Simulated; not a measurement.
# GeH3F (GeFH3): CCSDT(Q)/STO-3G

What is the vertical singlet–triplet gap of GeH3F (GeFH3) at CCSDT(Q)/STO-3G? 

Program for the calculation: unnamed code.

57 further runs of the same task are left out: 8 that didn't finish, 49 set aside as unsound or not needed.

**Experimental background.**

Vibrational spectroscopy of the gas gives all six fundamentals of this C₃ᵥ molecule, here as compiled values. The Ge–H stretches lie at 2120.6 cm⁻¹ (ν₁, a₁) and 2131.8 cm⁻¹ (ν₄, e) [1]. The GeH₃ deformations follow at 859.0 cm⁻¹ (ν₂, a₁) and 874.2 cm⁻¹ (ν₅, e), the Ge–F stretch at 689.1 cm⁻¹ (ν₃, a₁) and the GeH₃ rock at 642.5 cm⁻¹ (ν₆, e) [1]. These are observed fundamentals, so they include anharmonicity. It matters most for the Ge–H stretches, where harmonic wavenumbers lie higher by very roughly 70 cm⁻¹.

Microwave and infrared spectroscopy together give a Ge–F bond length of 1.732 Å in the gas, also a compiled value [2]. Zero-point motion generally makes a bond length derived from rotational constants slightly longer than the equilibrium one, here by perhaps a few thousandths of an ångström.

Photoelectron spectroscopy of the gas gives a compiled vertical ionisation energy of 12.3 eV for the 2e orbital [3]. The label counts valence orbitals only, since an all-electron numbering would also include e orbitals of the germanium core. The matching calculated quantity is the energy difference between cation and neutral molecule, both at the neutral geometry; an adiabatic value would also include the relaxation of the cation.

Sources

[1] a printed reference work, on vibrational frequencies of small polyatomic molecules
[2] a printed reference work, on gas-phase molecular structures, bond lengths and angles
[3] a printed reference work, on photoelectron ionization energies of small inorganic molecules

This is context; the session makes no direct comparison.

**1. The structure to begin with**

The species is GeH3F (5 atoms), meant as a singlet with charge 0. SMILES: `[H][Ge]([H])([H])[F]`. The shape comes from GFN2-xTB, which is rough for such elements, and wasn't checked as a minimum.

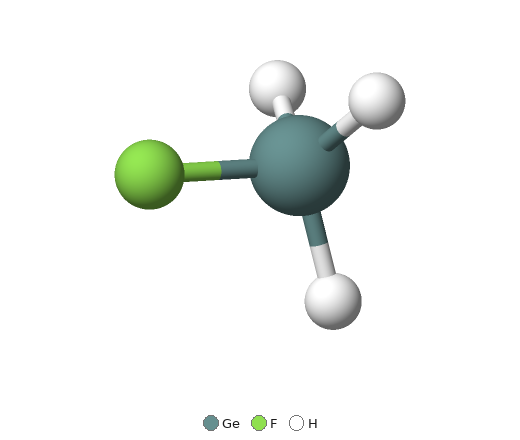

Viewed from a chosen angle; germanium teal, fluorine green, hydrogen white.

**2. A single-point energy at CCSDT(Q)/STO-3G**

molecule.yaml

```yaml
basis:
  gaussian:
    orbitals: STO-3G
crystal:
  periodic: [false, false, false]
  atoms:
    - {symbol: Ge, position_ang: [-0.001260, 0.000720, -0.139740]}
    - {symbol: F, position_ang: [0.010260, -0.018210, 1.594920]}
    - {symbol: H, position_ang: [1.448570, 0.011740, -0.494610]}
    - {symbol: H, position_ang: [-0.731820, 1.260740, -0.465520]}
    - {symbol: H, position_ang: [-0.725750, -1.254990, -0.495050]}
correlation:
  method: ccsdt_q
  frozen_orbitals: {F: 1, Ge: 9, H: 0}
accuracy: high
scf:
  omitted_lower_state_checks: [cluster_reference, increment]
```

Run with:

```console
dft run molecule.yaml --threads 1 --pin off --max-ram 2610MiB --events-out events.jsonl --progress --plain --runs-dir runs
```

Log, shortened:

```text
Warning: RAYON_NUM_THREADS=1 ignored (pool sized by the plan → 1); use --threads N
Functional definition: HF
  name "HF"
[...]
388 factors; integrals over basis functions are off by at most 4.4e-9 eV
[...]
mean field -58546.42528214 eV, -2151.5414449264 hartree, gradient 4.4e-8 eV, S^2 0.000000; 0 other end points of the search recorded, 0 dependent functions left out
10 core orbitals not correlated: weight in the atoms' cores, before any rotation towards them, 1.000 or more for the frozen orbitals, at most 0.000 for the correlated occupied ones
reference -58546.42528214 eV, -2151.5414449264 hartree; 12, 12 occupied and 4, 4 virtual orbitals, 388 factors
second order -1.46896955 eV of doubles, -0.00000000 eV of singles
cycle   1  -1.82808826 eV  change   -3.6e-1 eV  update   6.4e-2
[...]
cycle  21  -2.11922473 eV  change   2.6e-10 eV  update   2.6e-9
perturbative correction -0.00177885 eV, -0.0000653715 hartree
Total energy: -58548.54628573 eV, -2151.6193903704 hartree
Checks for a lower state left out: cluster_reference, increment
```

It took 0.69 s on 1 thread of Arm Neoverse V1, shared host.

**3. The triplet at the same level**

in.yaml

```yaml
crystal:
  periodic: [false, false, false]
  atoms:
    - {symbol: Ge, position_ang: [-0.001260, 0.000720, -0.139740]}
    - {symbol: F, position_ang: [0.010260, -0.018210, 1.594920]}
    - {symbol: H, position_ang: [1.448570, 0.011740, -0.494610]}
    - {symbol: H, position_ang: [-0.731820, 1.260740, -0.465520]}
    - {symbol: H, position_ang: [-0.725750, -1.254990, -0.495050]}
basis:
  gaussian:
    orbitals: STO-3G
magnetization:
  spin_polarized: true
  initial_magnetization: 2
scf:
  omitted_lower_state_checks: [cluster_reference, increment]
accuracy: high
correlation:
  method: ccsdt_q
  frozen_orbitals: {F: 1, Ge: 9, H: 0}
```

Run with:

```console
dft run in.yaml --threads 1 --pin off --max-ram 2610MiB --events-out events.jsonl --progress --plain --runs-dir runs
```

Log:

```text
Warning: RAYON_NUM_THREADS=1 ignored (pool sized by the plan → 1); use --threads N
[... 16 lines left out ...]
10 core orbitals not correlated: weight in the atoms' cores, before any rotation towards them, 1.000 or more for the frozen orbitals, at most 0.000 for the correlated occupied ones
[... 85 lines left out ...]
Total energy: -58539.99601294 eV, -2151.3051736409 hartree
Checks for a lower state left out: cluster_reference, increment
```

Run time: 6.6 s. Hardware: 1 thread of Arm Neoverse V1, shared host; peak memory 0.18 GiB.

**4. Results**

Level: CCSDT(Q)/STO-3G, 10 core orbitals frozen.

```
                                             quantity           value
                                singlet: total energy  -2151.61939 Eh
singlet: correlation energy (10 core orbitals frozen)       -77.9 mEh
                               singlet: T1 diagnostic           0.007
                                triplet: total energy  -2151.30517 Eh
triplet: correlation energy (10 core orbitals frozen)       -55.7 mEh
           triplet: ⟨S²⟩ of the reference determinant           2.010
                               triplet: T1 diagnostic           0.012
     vertical energy of the triplet above the singlet        8.550 eV
```

In words: At this shape the triplet lies 8.55 eV (197 kcal/mol) above the singlet. In a minimal basis such a difference can be off by several eV, whatever the method.
